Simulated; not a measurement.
# BrF (bromine fluoride): levels of theory compared

Wanted: a comparison of 6 runs (B2PLYP/STO-3G, PBE/STO-3G, r2SCAN0/STO-3G, wB97X/STO-3G, CCSD/STO-3G, UCCSD(T)/STO-3G) of BrF (bromine fluoride). 

The calculation is run with an electronic-structure code.

50 further runs of the same task are left out: 8 that didn't finish, 42 set aside as unsound or not needed.

**Experimental background.**

All values here are compiled ones for gaseous BrF, better suited to checking a calculation broadly than to fine tests.

The bond length is given as 1.76 Å, mainly from molecular spectroscopy [4], and as 1.7556 Å [5]. The second is an older value, slightly below the usual equilibrium length of 1.76 Å, so its last two digits should carry little weight.

The bond dissociation energy is 59.4 kcal/mol at 298 K [9]. The same figure recurs elsewhere [10][11] and counts once; it is old, and some later compilations give more. A static calculation without spin-orbit coupling should come out roughly 4 kcal/mol higher, mostly because of the splitting in atomic bromine. Zero-point energy, about 1 kcal/mol, is nearly cancelled by the thermal correction to 298 K.

The formation enthalpy is −58.6 kJ/mol at 298.15 K [1], −12.1 ± 0.4 kcal/mol (about −51 kJ/mol) at 0 K [3], and −93.8 kJ/mol in another compilation [2]. The first two agree once the heat content of the elements, chiefly condensed bromine, is allowed for. Combined with the enthalpies of the gaseous atoms, −58.6 kJ/mol also reproduces the dissociation energy above, whereas −93.8 kJ/mol would require a bond stronger by some 35 kJ/mol and is doubtful.

The dipole moment is listed as 1.42 D [6] and 1.29 D [7]. The lower figure is an old microwave value, and later measurements support the higher.

The ⁷⁹Br quadrupole coupling is 1089.0 MHz in magnitude [8], an old value that tests the size of the computed field gradient but not its sign.

Sources

[1] a printed reference work, on standard electrode potentials and thermochemical data tables
[2] a printed reference work, on standard thermodynamic properties of inorganic substances
[3] a printed reference work, on enthalpies of formation of small gas molecules
[4] a printed reference work, on bond energies and bond lengths of simple molecules
[5] a printed reference work, on bond force constants and lengths of diatomic molecules
[6] a printed reference work, on molecular shape, bond polarity and dipole moments
[7] a printed reference work, on preparation and properties of halogen fluorides
[8] a printed reference work, on nuclear quadrupole coupling in diatomic halides
[9] a printed reference work, on bond dissociation energies of gaseous molecules
[10] a printed reference work, on lone pairs, electronegativity and diatomic bond energies
[11] a printed reference work, on thermodynamic properties of gaseous interhalogen compounds

This is context; the session makes no direct comparison.

### 1 The structure to begin with

BrF has 2 atoms, charge 0, and is taken as a singlet. As SMILES, `FBr`. The Br2–F1 distance was set to 4.500 Å, away from the relaxed value.

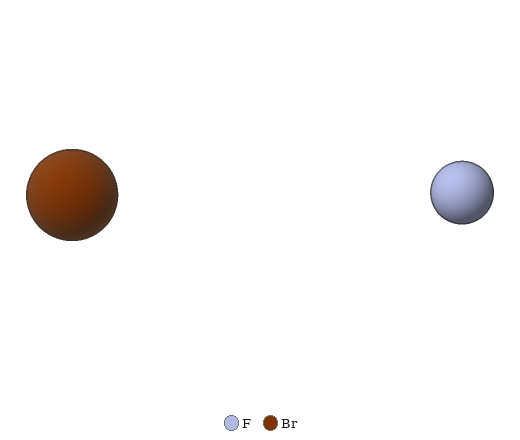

The structure, seen from a chosen angle (fluorine light blue, bromine brown).

### 2 A single-point energy at B2PLYP/STO-3G (run 1)

Contents of input.yaml:

```yaml
crystal:
  periodic: [false, false, false]
  atoms:
    - {symbol: F, position_ang: [0.000000, 0.000000, -2.699960]}
    - {symbol: Br, position_ang: [0.000000, 0.000000, 1.799940]}
basis:
  gaussian:
    orbitals: STO-3G
total_charge: 0
hamiltonian:
  xc: {name: B2PLYP}
correlation:
  frozen_orbitals: {Br: 9, F: 1}
accuracy: high
```

Started as:

```console
$ dft run input.yaml --threads 1 --pin off --max-ram 2610MiB --events-out events.jsonl --progress --plain --runs-dir runs
```

The program printed:

```text
Warning: RAYON_NUM_THREADS=1 ignored (pool sized by the plan → 1); use --threads N
Functional definition: B2PLYP
  name "B2PLYP"
  parameter a = 0.53
  parameter c = 0.27
  exchange = (1 - a)*b88_x + a*exact_x
  correlation = (1 - c)*lyp_c + c*(mp2_os + mp2_ss)
251 factors; integrals over basis functions are off by at most 7.3e-9 eV
mean field evaluation 1: about -71924.1419 eV, gradient 2.4e-1 eV
mean field evaluation 2: about -71924.1484 eV, gradient 2.4e-1 eV
mean field evaluation 4: about -71925.3882 eV, gradient 1.5e-3 eV
mean field evaluation 8: about -71933.5249 eV, gradient 2.1e1 eV
mean field evaluation 16: about -71936.6055 eV, gradient 4.1e0 eV
mean field evaluation 32: about -71936.6931 eV, gradient 2.2e-2 eV
mean field evaluation 64: about -71933.7416 eV, gradient 2.0e1 eV
mean field evaluation 96: about -71936.7333 eV, gradient 9.0e-3 eV
mean field evaluation 128: about -71936.7190 eV, gradient 7.2e-1 eV
mean field -71936.73326664 eV, -2643.6261870800 hartree, gradient 1.1e-8 eV, S^2 0.000000; 9 other end points of the search recorded, 0 dependent functions left out; unrestricted orbitals would lower it
10 core orbitals not correlated: weight in the atoms' cores, before any rotation towards them, 1.000 or more for the frozen orbitals, at most 0.000 for the correlated occupied ones
reference -71936.73328005 eV, -2643.6261875729 hartree; 12, 12 occupied and 1, 1 virtual orbitals, 251 factors
second order -21.50411225 eV of doubles, -0.00000000 eV of singles
Total energy: -71942.53939036 eV, -2643.8395581911 hartree
```

Run time: 5.4 s. Hardware: 1 thread of Arm Neoverse V1, shared host.

### 3 The energy at PBE/STO-3G (run 2)

Contents of in.yaml:

```yaml
crystal:
  periodic: [false, false, false]
  atoms:
    - {symbol: F, position_ang: [0.000000, 0.000000, -2.699960]}
    - {symbol: Br, position_ang: [0.000000, 0.000000, 1.799940]}
basis:
  gaussian: {orbitals: STO-3G}
hamiltonian: {xc: pbe}
accuracy: high
```

Started as:

```console
$ dft run in.yaml --threads 1 --pin off --max-ram 2610MiB --events-out events.jsonl --progress --plain --runs-dir runs
```

The program printed, shortened:

```text
Warning: RAYON_NUM_THREADS=1 ignored (pool sized by the plan → 1); use --threads N
Functional definition: PBE
  name "PBE"
[...]
251 factors; integrals over basis functions are off by at most 7.3e-9 eV
[...]
mean field -71936.35074854 eV, -2643.6121297992 hartree, gradient 2.5e-8 eV, S^2 0.000000; 13 other end points of the search recorded, 0 dependent functions left out
reference -71936.35074962 eV, -2643.6121298386 hartree; 22, 22 occupied and 1, 1 virtual orbitals, 251 factors
Total energy: -71936.35074962 eV, -2643.6121298386 hartree
```

Run time: 14 s. Hardware: 1 thread of Arm Neoverse V1, shared host.

Runs 3 to 5 aren't shown in full; the table further down has their settings and results.

### 4 A single-point energy at UCCSD(T)/STO-3G (run 6)

Edit input.yaml of step 2 so:

```diff
@@ -8,7 +8,10 @@
     orbitals: STO-3G
-total_charge: 0
-hamiltonian:
-  xc: {name: B2PLYP}
+magnetization:
+  spin_polarized: true
+  initial_magnetization: 0
 correlation:
+  method: ccsd_t
   frozen_orbitals: {Br: 9, F: 1}
 accuracy: high
+scf:
+  omitted_lower_state_checks: [cluster_reference, increment]
```

Started as:

```console
$ dft run input.yaml --threads 1 --pin off --max-ram 2610MiB --events-out events.jsonl --progress --plain --runs-dir runs
```

The program printed:

```text
Warning: RAYON_NUM_THREADS=1 ignored (pool sized by the plan → 1); use --threads N
[... 19 lines left out ...]
10 core orbitals not correlated: weight in the atoms' cores, before any rotation towards them, 1.000 or more for the frozen orbitals, at most 0.000 for the correlated occupied ones
[... 55 lines left out ...]
WARN: these amplitudes may be one of several solutions (largest doubles amplitude 0.72, level shift 0.00 eV)
Total energy: -71909.44534770 eV, -2642.6233745554 hartree
Checks for a lower state left out: cluster_reference, increment
```

Wall time 1.5 s (1 thread of Arm Neoverse V1, shared host).

### 5 Overview of the runs

| run | level | frozen core orbitals | energy (Eh) | wall time |
| --- | --- | --- | --- | --- |
| 1 | B2PLYP/STO-3G | 10 | -2643.839558 | 5.4 s |
| 2 | PBE/STO-3G | – | -2643.612130 | 14 s |
| 3 | r2SCAN0/STO-3G | – | -2644.232425 | 38 s |
| 4 | wB97X/STO-3G | – | -2644.129763 | 45 s |
| 5 | CCSD/STO-3G | 10 | -2642.623127 | 0.46 s |
| 6 | UCCSD(T)/STO-3G | 10 | -2642.623375 | 1.5 s |

### 6 Results

```
                                           quantity           value
                                run 6: total energy  -2642.62337 Eh
run 6: correlation energy (10 core orbitals frozen)         0.0 mEh
                              run 6: (T) correction        0.00 mEh
           run 6: ⟨S²⟩ of the reference determinant           1.000
                               run 6: T1 diagnostic           0.000
```

In words: Totals of different functionals can't be ranked against each other. In runs 1, 5 the log says that unrestricted orbitals would lower the reference, so the values rest on an unstable closed-shell determinant (other closed-shell runs at this shape may share the fault). In runs 1, 2, 3, 4, 5, 6 the basis is minimal, so the values are rough. In runs 1, 2, 3, 4, 5 a closed-shell determinant meets a far-stretched bond, which it describes badly. Spin contamination of the reference: run 6 ⟨S²⟩ = 1.00. Where it is this large, the reference is a mixture of spin states, and values that rest on it are in doubt. All runs together took 1.8 min, the longest 45 s.
